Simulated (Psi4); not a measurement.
# SiH4 (silane): PBE/cc-pVDZ (sweep point 1)

Aim: the energy change on altering one bond length of SiH4 (silane) at PBE/cc-pVDZ (sweep point 1), from 2 runs. The job is set up through a Python script.

Program for the calculation: Psi4 1.11.

**Experimental background.**

All values here are for the gas-phase molecule and come from reference works, so they suit general comparison rather than fine tests. The Si–H bond length is given as 1.480 ± 0.005 Å [3], with 1.479 Å [1] and 1.481 Å [2] beside it.

The vibrational fundamentals include the symmetric stretch ν₁ (a₁) at 2187.0 cm⁻¹, the antisymmetric stretch ν₃ (t₂) at 2190.6 cm⁻¹ and the bend ν₄ (t₂) at 914.2 cm⁻¹ [7]. Anharmonicity puts the observed stretches roughly 80 cm⁻¹ below harmonic frequencies, far more than the gap between the two.

The standard enthalpy of formation of the gas is 34.3 kJ/mol [4]; another compilation gives 8.2 kcal/mol at 298.15 K [6], which is the same value within rounding. Relative to a static reaction energy from solid silicon and H₂, zero-point motion raises the enthalpy by about 20 kJ/mol, and thermal terms at room temperature lower it by about 10 kJ/mol.

The first ionisation energy is 11.00 ± 0.02 eV [10]. This corresponds to the adiabatic threshold; vertical ionisation lies more than 1 eV higher, because the cation distorts strongly from the tetrahedral shape.

For the Si 2p core level, Rydberg series limits in soft X-ray absorption lie at 107.2 eV (2p₃/₂) and 107.8 eV (2p₁/₂) [9]. The difference of 0.6 eV is the spin-orbit splitting. Photoelectron spectroscopy gives a Si 2p binding energy of 107.1 eV [12], slightly below both limits.

Gas-kinetic measurements give Arrhenius activation energies for hydrogen abstraction. For attack by CF₃ they are 4.9 kcal/mol with SiH₄ and 6.0 kcal/mol with SiD₄; for CH₃ they are 6.9 and 8.2 kcal/mol [8]. Deuteration thus raises the activation energy by 1.1 and 1.3 kcal/mol, in the direction expected from the lower zero-point energy of the Si–D bond. These are fitted rate parameters, not classical barrier heights.

The remaining values are less secure. The bend ν₂ (e) is listed at 974.6 cm⁻¹ [7], a little above the usual value of about 970 cm⁻¹. Stretching frequencies of 2180 cm⁻¹ (symmetric) and 2183 cm⁻¹ (antisymmetric) [1] are old and several cm⁻¹ too low. A formation enthalpy of 30.54 kJ/mol [5] is likewise an older figure, below the now usual 34 kJ/mol. The average dipole polarizability of 5.44 × 10⁻²⁴ cm³ [11] is unusually high, the usual value being about 4.8 × 10⁻²⁴ cm³.

Sources

[1] a printed reference work, on XH stretching frequencies of simple hydrides
[2] a printed reference work, on equilibrium geometries of small hydride molecules
[3] a printed reference work, on bond lengths and angles of inorganic molecules
[4] a printed reference work, on standard thermodynamic data of inorganic substances
[5] a printed reference work, on standard thermochemical data of inorganic and organic substances
[6] a printed reference work, on standard thermochemical properties of inorganic compounds
[7] a printed reference work, on vibrational frequencies of small polyatomic molecules
[8] a printed reference work, on gas-phase hydrogen abstraction by radicals from silanes
[9] a printed reference work, on synchrotron absorption and photoionization spectroscopy of molecules
[10] a printed reference work, on ionisation energies of gas-phase atoms and small molecules
[11] a printed reference work, on average electric dipole polarizabilities of molecules
[12] a printed reference work, on core-level binding energies from photoelectron spectroscopy

The runs below aren't set against these values.

## (1) The structure to begin with

The species is SiH4 (5 atoms), meant as a singlet with charge 0. SMILES: `[SiH4]`. The coordinates come from a PBE0-D4/def2-TZVP relaxation.

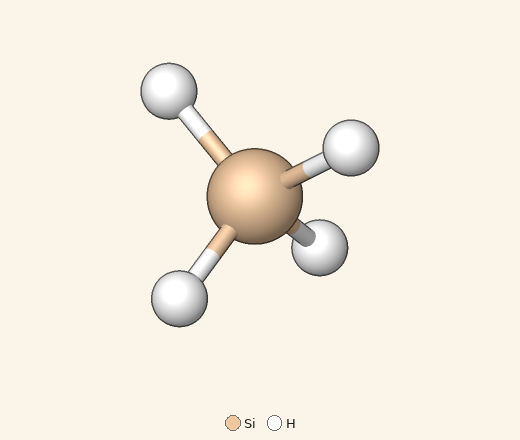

The structure, seen from a chosen angle (silicon light orange, hydrogen white).

## (2) A single-point energy at PBE/cc-pVDZ (sweep point 1)

Contents of run.py:

```python
import psi4

psi4.set_memory(1600000000)
psi4.set_num_threads(1)
psi4.core.set_output_file('psi4.out', False)

m = psi4.geometry("""
Si     0.000000     0.000000    -0.000100
H      0.967600    -0.688400     0.890900
H     -1.331000     0.044900     0.656000
H     -0.105100    -0.740300    -1.282600
H      0.468500     1.383800    -0.264200
symmetry c1
""")

psi4.set_options(dict(basis='cc-pVDZ', reference='rks', puream=True, scf_type='pk', dft_radial_points=99, dft_spherical_points=590))

e = psi4.energy("pbe")
print(f'pbe energy: {e:.10f} Eh')
for k, v in sorted(psi4.core.scalar_variables().items()):
    print(f'{k:45s} {v:18.10f}')
```

Command:

```console
$ python run.py
```

psi4.out:

```text
[...]
  Running in c1 symmetry.
[...]
  Nuclear repulsion =   21.270588269772578
[...]
  Multiplicity = 1
[...]
  Nalpha       = 9
  Nbeta        = 9
[...]
    Number of basis functions: 38
[...]
   @RKS iter   1:  -291.65593726888358   -2.70876e-01   5.86980e-03 DIIS/ADIIS
[...]
   @RKS iter   5:  -291.70445210940738   -4.84591e-08   9.88721e-07 DIIS
[...]
    Orbital Energies [Eh]
    ---------------------
    Doubly Occupied:
       1A    -65.420774     2A     -5.057032     3A     -3.467854
       4A     -3.467854     5A     -3.467853     6A     -0.493939
       7A     -0.310254     8A     -0.310238     9A     -0.310222
[...]
  @RKS Final Energy:  -291.70445210940738
   => Energetics <=
    Nuclear Repulsion Energy =             21.2705882697725777
    One-Electron Energy =                -445.6067675243644430
    Two-Electron Energy =                 154.8171649039892941
    DFT Exchange-Correlation Energy =     -22.1854377588048344
    Empirical Dispersion Energy =           0.0000000000000000
    VV10 Nonlocal Energy =                  0.0000000000000000
    Total Energy =                       -291.7044521094073843
[...]
 Multipole Moments:
 ------------------------------------------------------------------------------------
     Multipole            Electronic (a.u.)      Nuclear  (a.u.)        Total (a.u.)
 ------------------------------------------------------------------------------------
 L = 1.  Multiply by 2.5417464519 to convert [e a0] to [Debye]
 Dipole X            :         -0.0000016            0.0000000           -0.0000016
 Dipole Y            :         -0.0000093            0.0000000           -0.0000093
 Dipole Z            :         -0.0005941            0.0004094           -0.0001847
 Magnitude           :                                                    0.0001850
[...]
```

Standard output:

```text
pbe energy: -291.7044521094 Eh
CURRENT ENERGY                                   -291.7044521094
CURRENT REFERENCE ENERGY                         -291.7044521094
DD SOLVATION ENERGY                                 0.0000000000
DFT FUNCTIONAL TOTAL ENERGY                      -291.7044521094
DFT TOTAL ENERGY                                 -291.7044521094
DFT VV10 ENERGY                                     0.0000000000
DFT XC ENERGY                                     -22.1854377588
GRID ELECTRONS ALPHA                                9.0000000068
GRID ELECTRONS BETA                                 9.0000000068
GRID ELECTRONS TOTAL                               18.0000000136
NUCLEAR REPULSION ENERGY                           21.2705882698
ONE-ELECTRON ENERGY                              -445.6067675244
PCM POLARIZATION ENERGY                             0.0000000000
PE ENERGY                                           0.0000000000
SCF ITERATION ENERGY                             -291.7044521094
SCF ITERATIONS                                      5.0000000000
SCF TOTAL ENERGY                                 -291.7044521094
TWO-ELECTRON ENERGY                               154.8171649040
XC GRID RADIAL POINTS                              99.0000000000
XC GRID SPHERICAL POINTS                          590.0000000000
XC GRID TOTAL POINTS                           279969.0000000000
```

Run time: 5.4 s. Hardware: 1 thread of AMD EPYC 7R43 (Zen 3), shared host; peak memory 0.62 GiB.

## (3) The distorted shape at the same level

Contents of h4si.py:

```python
import psi4

psi4.set_memory(1600000000)
psi4.set_num_threads(1)
psi4.set_output_file('run.log', False)

mol = psi4.geometry("""
0 1
Si     0.665497    -0.022450    -0.328148
H      1.633097    -0.710850     0.562852
H     -1.331000     0.044900     0.656000
H      0.560397    -0.762750    -1.610648
H      1.133997     1.361350    -0.592248
units angstrom
symmetry c1
""")

psi4.set_options({
    'basis': 'cc-pVDZ',
    'puream': True,
    'scf_type': 'pk',
    'dft_radial_points': 99,
    'dft_spherical_points': 590,
})

result = psi4.energy('pbe')
print(f'pbe energy: {result:.10f} Eh')
```

Command:

```console
$ python h4si.py
```

run.log:

```text
[...]
  Running in c1 symmetry.
[...]
  Nuclear repulsion =   19.471059208441027
[...]
  Multiplicity = 1
[...]
  Nalpha       = 9
  Nbeta        = 9
[...]
    Number of basis functions: 38
[...]
   @RKS iter   1:  -291.58543367327758   -3.14035e-01   6.05979e-03 ADIIS/DIIS
[...]
   @RKS iter   8:  -291.63906839785926   -6.58110e-09   1.75177e-07 DIIS
[...]
    Orbital Energies [Eh]
    ---------------------
    Doubly Occupied:
       1A    -65.459091     2A     -5.088735     3A     -3.501779
       4A     -3.499061     5A     -3.499061     6A     -0.492395
       7A     -0.323060     8A     -0.323039     9A     -0.254628
[...]
  @RKS Final Energy:  -291.63906839785926
   => Energetics <=
    Nuclear Repulsion Energy =             19.4710592084410266
    One-Electron Energy =                -441.6872010106432640
    Two-Electron Energy =                 152.6470099713501725
    DFT Exchange-Correlation Energy =     -22.0699365670072432
    Empirical Dispersion Energy =           0.0000000000000000
    VV10 Nonlocal Energy =                  0.0000000000000000
    Total Energy =                       -291.6390683978592619
[...]
 Multipole Moments:
 ------------------------------------------------------------------------------------
     Multipole            Electronic (a.u.)      Nuclear  (a.u.)        Total (a.u.)
 ------------------------------------------------------------------------------------
 L = 1.  Multiply by 2.5417464519 to convert [e a0] to [Debye]
 Dipole X            :          0.9030648           -0.5448509            0.3582140
 Dipole Y            :         -0.0304830            0.0183801           -0.0121029
 Dipole Z            :         -0.4456878            0.2689864           -0.1767013
 Magnitude           :                                                    0.3996087
[...]
```

The script printed:

```text
pbe energy: -291.6390683979 Eh
```

It took 6.3 s on 1 thread of AMD EPYC 7R43 (Zen 3), shared host; peak memory 0.61 GiB.

## (4) Outcome

At PBE/cc-pVDZ (sweep point 1):

| quantity | value |
| --- | --- |
| first shape: total energy | -291.70445 Eh |
| first shape: dipole moment | 0.00 D |
| first shape: HOMO energy | -8.44 eV |
| first shape: LUMO energy | 0.59 eV |
| first shape: HOMO–LUMO gap | 9.04 eV |
| distorted shape: total energy | -291.63907 Eh |
| distorted shape: dipole moment | 1.02 D |
| distorted shape: HOMO energy | -6.93 eV |
| distorted shape: LUMO energy | -2.32 eV |
| distorted shape: HOMO–LUMO gap | 4.61 eV |
| energy change with the Si1–H3 bond stretched from 1.485 to 2.227 Å | 1.779 eV |

What this shows: With the Si1–H3 bond stretched from 1.485 to 2.227 Å the energy rises by 1.78 eV (172 kJ/mol). The first shape isn't relaxed at this level, so the change isn't measured from a minimum.
